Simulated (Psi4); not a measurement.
# SnCl4 (tin tetrachloride) at M06-L/def2-SVP (core potential)

Aim: the energy change on altering one bond length of SnCl4 (tin tetrachloride) at M06-L/def2-SVP (core potential), from 2 runs. 

Program for the calculation: Psi4 1.11.

22 further runs of the same task are left out: 19 that didn't finish, 3 set aside as unsound or not needed.

**What is known from experiment.**

Photoelectron spectroscopy of the gas gives a vertical ionisation energy of 12.13 ± 0.02 eV for the 1t₁ orbital, which is a chlorine lone-pair level by symmetry, and an adiabatic value of 11.88 ± 0.05 eV [1]. The vertical energies of the deeper 2t₂ and 2a₁ orbitals are 14.29 ± 0.01 and 17.36 ± 0.05 eV [1]. The vertical values correspond to a cation held at the geometry of the neutral molecule, the adiabatic one to a relaxed cation.

Vibrational spectroscopy of the gas places the symmetric stretch ν₁ (A₁) at 369.1 cm⁻¹ and the antisymmetric stretch ν₃ (F₂) at 408.2 cm⁻¹, with the bends ν₂ (E) at 95.2 cm⁻¹ and ν₄ (F₂) at 126.1 cm⁻¹ [4]. Anharmonicity puts observed stretching fundamentals slightly below harmonic wavenumbers. The choice of chlorine isotope matters more: only chlorine moves in ν₁, so replacing all ³⁵Cl by ³⁷Cl lowers it by about 10 cm⁻¹.

Gas-phase structural work gives an Sn–Cl bond length of 2.281 Å [2], which fixes the whole geometry of the tetrahedral molecule. Vibrational averaging tends to make a measured bond length slightly longer than the equilibrium distance found by minimising the energy.

Compiled thermochemistry gives a standard enthalpy of formation from the elements of −471.5 kJ/mol [3]. This refers to the gaseous molecule and not to the liquid, the usual form of the compound at room temperature, whose enthalpy of formation is more negative.

Sources

[1] a printed reference work, on photoelectron ionization energies of small inorganic molecules
[2] a printed reference work, on bond lengths and angles of gas-phase molecules
[3] a printed reference work, on standard thermochemical data of inorganic compounds
[4] a printed reference work, on vibrational frequencies of tetrahedral halogeno compounds

This is context; the session makes no direct comparison.

### Step 1. The molecule

SnCl4 has 5 atoms, charge 0, and is taken as a singlet. SMILES: `[Cl][Sn]([Cl])([Cl])[Cl]`. The coordinates come from a PBE0-D4/def2-TZVP relaxation.

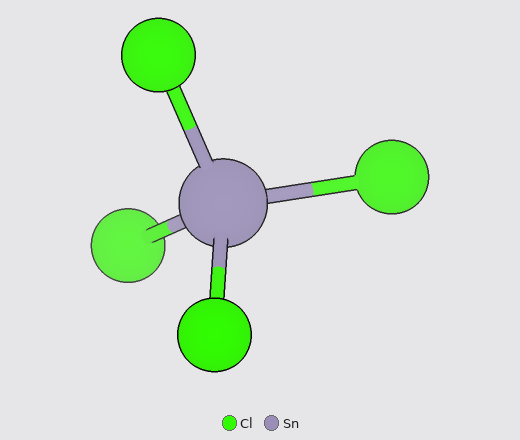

The structure, seen from a chosen angle (chlorine green, tin purple).

### Step 2. The energy at M06-L/def2-SVP (core potential)

input.json

```json
{
  "schema_name": "qcschema_input",
  "schema_version": 1,
  "molecule": {
    "schema_name": "qcschema_molecule",
    "schema_version": 2,
    "symbols": ["Cl", "Sn", "Cl", "Cl", "Cl"],
    "geometry": [-2.07231146, -0.30556871, 3.78122859, -1.89e-05, 0.0, -5.669e-05, 3.58828755, -2.40705755, 0.12481641, -2.57378808, -1.41383639, -3.17199979, 1.05783089, 4.12644376, -0.73400742],
    "molecular_charge": 0,
    "molecular_multiplicity": 1,
    "fix_symmetry": "c1",
    "fix_com": true,
    "fix_orientation": true
  },
  "driver": "energy",
  "model": {
    "method": "m06-l",
    "basis": "def2-SVP"
  },
  "keywords": {
    "puream": true,
    "e_convergence": 1e-09,
    "d_convergence": 1e-08,
    "scf_type": "pk",
    "dft_radial_points": 99,
    "dft_spherical_points": 590,
    "scf_properties": ["WIBERG_LOWDIN_INDICES", "LOWDIN_CHARGES", "MULLIKEN_CHARGES"]
  }
}
```

Run with:

```console
$ psi4 --qcschema input.json -n 1 --memory 2200MB
```

stdout (excerpt; [...] marks lines left out):

```text
[...]
    !!!  WARNING: ECP capability is in beta. Please check occupations closely.  !!!
[...]
  Running in c1 symmetry.
[...]
  Nuclear repulsion =  591.733399093361754
[...]
  Multiplicity = 1
[...]
  Nalpha       = 45
  Nbeta        = 45
[...]
    Number of basis functions: 98
[...]
   @RKS iter   1: -2054.79448405740322   -9.82955e-01   4.28128e-03 ADIIS/DIIS
[...]
   @RKS iter  10: -2054.87297316192917   -4.54747e-12   2.19750e-09 DIIS
[...]
    Orbital Energies [Eh]
    ---------------------
    Doubly Occupied:
       1A   -101.164417     2A   -101.164345     3A   -101.164337
       4A   -101.164328     5A     -9.433817     6A     -9.433806
       7A     -9.433797     8A     -9.433789     9A     -7.144941
      10A     -7.144935    11A     -7.144925    12A     -7.144918
      13A     -7.136853    14A     -7.136850    15A     -7.136845
      16A     -7.136840    17A     -7.136835    18A     -7.136831
      19A     -7.136825    20A     -7.136823    21A     -5.129787
      22A     -3.482702    23A     -3.482701    24A     -3.482701
      25A     -1.089187    26A     -1.089185    27A     -1.089184
      28A     -1.083744    29A     -1.083743    30A     -0.828497
      31A     -0.796872    32A     -0.796863    33A     -0.796855
      34A     -0.508565    35A     -0.397201    36A     -0.397193
[...]
  @RKS Final Energy: -2054.87297316192917
   => Energetics <=
    Nuclear Repulsion Energy =            591.7333990933617542
    One-Electron Energy =               -4097.1816336032743493
    Two-Electron Energy =                1582.0443517855158007
    DFT Exchange-Correlation Energy =    -131.4690904375322305
    Empirical Dispersion Energy =           0.0000000000000000
    VV10 Nonlocal Energy =                  0.0000000000000000
    Total Energy =                      -2054.8729731619291670
[...]
 Multipole Moments:
 ------------------------------------------------------------------------------------
     Multipole            Electronic (a.u.)      Nuclear  (a.u.)        Total (a.u.)
 ------------------------------------------------------------------------------------
 L = 1.  Multiply by 2.5417464519 to convert [e a0] to [Debye]
 Dipole X            :         -0.0000654           -0.0000945           -0.0001599
 Dipole Y            :          0.0002796           -0.0003211           -0.0000415
 Dipole Z            :          0.0004873           -0.0006047           -0.0001174
 Magnitude           :                                                    0.0002027
[...]
  Mulliken Charges: (a.u.)
   Center  Symbol    Alpha    Beta     Spin     Total
       1    CL     8.64130  8.64130  0.00000 -0.28260
       2    SN    10.43476 10.43476  0.00000  1.13048
       3    CL     8.64133  8.64133  0.00000 -0.28266
       4    CL     8.64130  8.64130  0.00000 -0.28260
       5    CL     8.64131  8.64131  0.00000 -0.28263
   Total alpha = 45.00000, Total beta = 45.00000, Total charge =  0.00000
  Lowdin Charges: (a.u.)
   Center  Symbol    Alpha    Beta     Spin     Total
       1    CL     8.52664  8.52664  0.00000 -0.05328
[...]
```

The result, in JSON:

```text
{
 "driver": "energy",
 "model": {
  "method": "m06-l",
  "basis": "def2-SVP"
 },
 "success": true,
 "return_result": -2054.872973161929,
 "properties": {
  "calcinfo_nbasis": 98,
  "calcinfo_nmo": 98,
  "calcinfo_nalpha": 45,
  "calcinfo_nbeta": 45,
  "calcinfo_natom": 5,
  "nuclear_repulsion_energy": 591.7333990933618,
  "return_energy": -2054.872973161929,
  "scf_one_electron_energy": -4097.181633603274,
  "scf_two_electron_energy": 1582.0443517855158,
  "scf_xc_energy": -131.46909043753223,
  "scf_dipole_moment": [-0.00015990370613927496, -4.1518287602571036e-05, -0.00011740983617514189],
  "scf_total_energy": -2054.872973161929,
  "scf_iterations": 10
 }
}
```

It took 15 s on 1 thread of Intel Xeon 6975P-C (Granite Rapids), shared host; peak memory 0.98 GiB.

### Step 3. The distorted shape: energy and forces at M06-L/def2-SVP (core potential)

cl4sn.json

```json
{
  "schema_name": "qcschema_input",
  "schema_version": 1,
  "molecule": {
    "schema_name": "qcschema_molecule",
    "schema_version": 2,
    "symbols": ["Cl", "Sn", "Cl", "Cl", "Cl"],
    "geometry": [-0.78541931, 0.40135326, 5.36720959, 1.28687326, 0.70692198, 1.5859243, 4.87517971, -1.70013557, 1.71079741, -2.57378808, -1.41383639, -3.17199979, 2.34472304, 4.83336574, 0.85197357],
    "molecular_charge": 0,
    "molecular_multiplicity": 1,
    "fix_symmetry": "c1",
    "fix_com": true,
    "fix_orientation": true
  },
  "driver": "gradient",
  "model": {
    "method": "m06-l",
    "basis": "def2-SVP"
  },
  "keywords": {
    "reference": "rks",
    "puream": true,
    "e_convergence": 1e-09,
    "d_convergence": 1e-08,
    "scf_type": "pk",
    "dft_radial_points": 99,
    "dft_spherical_points": 590,
    "scf_properties": ["WIBERG_LOWDIN_INDICES", "MAYER_INDICES", "LOWDIN_CHARGES"]
  }
}
```

Run with:

```console
$ psi4 --qcschema cl4sn.json -n 1 --memory 2200MB
```

stdout (excerpt; [...] marks lines left out):

```text
[...]
    !!!  WARNING: ECP capability is in beta. Please check occupations closely.  !!!
[...]
  Running in c1 symmetry.
[...]
  Nuclear repulsion =  537.359501426776887
[...]
  Multiplicity = 1
[...]
  Nalpha       = 45
  Nbeta        = 45
[...]
    Number of basis functions: 98
[...]
   @RKS iter   1: -2054.67612118301031   -1.12295e+00   4.46314e-03 DIIS/ADIIS
[...]
   @RKS iter  15: -2054.78528944373784   -1.36424e-12   1.22024e-09 DIIS
[...]
  @RKS Final Energy: -2054.78528944373784
   => Energetics <=
    Nuclear Repulsion Energy =            537.3595014267768875
    One-Electron Energy =               -3988.1758379866269024
    Two-Electron Energy =                1527.3752557790835453
    DFT Exchange-Correlation Energy =    -131.3442086629710275
    Empirical Dispersion Energy =           0.0000000000000000
    VV10 Nonlocal Energy =                  0.0000000000000000
    Total Energy =                      -2054.7852894437378382
[...]
 Multipole Moments:
 ------------------------------------------------------------------------------------
     Multipole            Electronic (a.u.)      Nuclear  (a.u.)        Total (a.u.)
 ------------------------------------------------------------------------------------
 L = 1.  Multiply by 2.5417464519 to convert [e a0] to [Debye]
 Dipole X            :        -93.0918513           93.9430328            0.8511816
 Dipole Y            :        -51.1373625           51.6049832            0.4676208
 Dipole Z            :       -114.7270808          115.7760079            1.0489270
 Magnitude           :                                                    1.4294849
[...]
  -Total Gradient:
     Atom            X                  Y                   Z
    ------   -----------------  -----------------  -----------------
       1        0.008807945702     0.001834283629    -0.012166168062
       2        0.028383108770     0.015620757240     0.034983002009
       3       -0.011799167473     0.009471734975     0.001125261473
       4       -0.022794434593    -0.012521854553    -0.028088998065
       5       -0.002542574157    -0.014319302782     0.004169996295
[...]
```

The result, in JSON:

```text
{
 "driver": "gradient",
 "model": {
  "method": "m06-l",
  "basis": "def2-SVP"
 },
 "success": true,
 "return_result": [0.008807945701682668, 0.0018342836291434569, -0.012166168062303084, 0.028383108770463766, 0.015620757239836365, 0.03498300200934959, -0.011799167472893973, 0.009471734974577609, 0.0011252614726713819, -0.02279443459349844, -0.012521854552838517, -0.028088998065090798, -0.002542574157155135, -0.014319302782057702, 0.004169996295145875],
 "properties": {
  "calcinfo_nbasis": 98,
  "calcinfo_nmo": 98,
  "calcinfo_nalpha": 45,
  "calcinfo_nbeta": 45,
  "calcinfo_natom": 5,
  "nuclear_repulsion_energy": 537.3595014267769,
  "return_energy": -2054.785289443738,
  "return_gradient": [0.008807945701682668, 0.0018342836291434569, -0.012166168062303084, 0.028383108770463766, 0.015620757239836365, 0.03498300200934959, -0.011799167472893973, 0.009471734974577609, 0.0011252614726713819, -0.02279443459349844, -0.012521854552838517, -0.028088998065090798, -0.002542574157155135, -0.014319302782057702, 0.004169996295145875],
  "scf_one_electron_energy": -3988.175837986627,
  "scf_two_electron_energy": 1527.3752557790835,
  "scf_xc_energy": -131.34420866297103,
  "scf_dipole_moment": [0.8511815691291389, 0.4676207757643027, 1.0489270140400464],
  "scf_total_energy": -2054.785289443738,
  "scf_total_gradient": [0.008807945701682668, 0.0018342836291434569, -0.012166168062303084, 0.028383108770463766, 0.015620757239836365, 0.03498300200934959, -0.011799167472893973, 0.009471734974577609, 0.0011252614726713819, -0.02279443459349844, -0.012521854552838517, -0.028088998065090798, -0.002542574157155135, -0.014319302782057702, 0.004169996295145875],
  "scf_iterations": 15
 }
}
```

Wall time 23 s (1 thread of Intel Xeon 6975P-C (Granite Rapids), shared host); peak memory 0.94 GiB.

### Step 4. Summary of results

Level: M06-L/def2-SVP (core potential).

| quantity | value |
| --- | --- |
| first shape: total energy | -2054.87297 Eh |
| first shape: dipole moment | 0.00 D |
| first shape: HOMO energy | -8.58 eV |
| first shape: LUMO energy | -3.83 eV |
| first shape: HOMO–LUMO gap | 4.76 eV |
| distorted shape: total energy | -2054.78529 Eh |
| distorted shape: dipole moment | 3.63 D |
| distorted shape: HOMO energy | -6.72 eV |
| distorted shape: LUMO energy | -6.18 eV |
| distorted shape: HOMO–LUMO gap | 0.54 eV |
| distorted shape: largest force on an atom | 2.452 eV/Å |
| energy change with the Sn2–Cl4 bond stretched from 2.287 to 3.431 Å | 2.386 eV |

What this shows: With the Sn2–Cl4 bond stretched from 2.287 to 3.431 Å the energy rises by 2.39 eV (55 kcal/mol). The first shape isn't relaxed at this level, so the change isn't measured from a minimum. A restricted reference can't describe the breaking bond well at this length. Mulliken charges (first shape) run from -0.28 on Cl3 to +1.13 on Sn2.
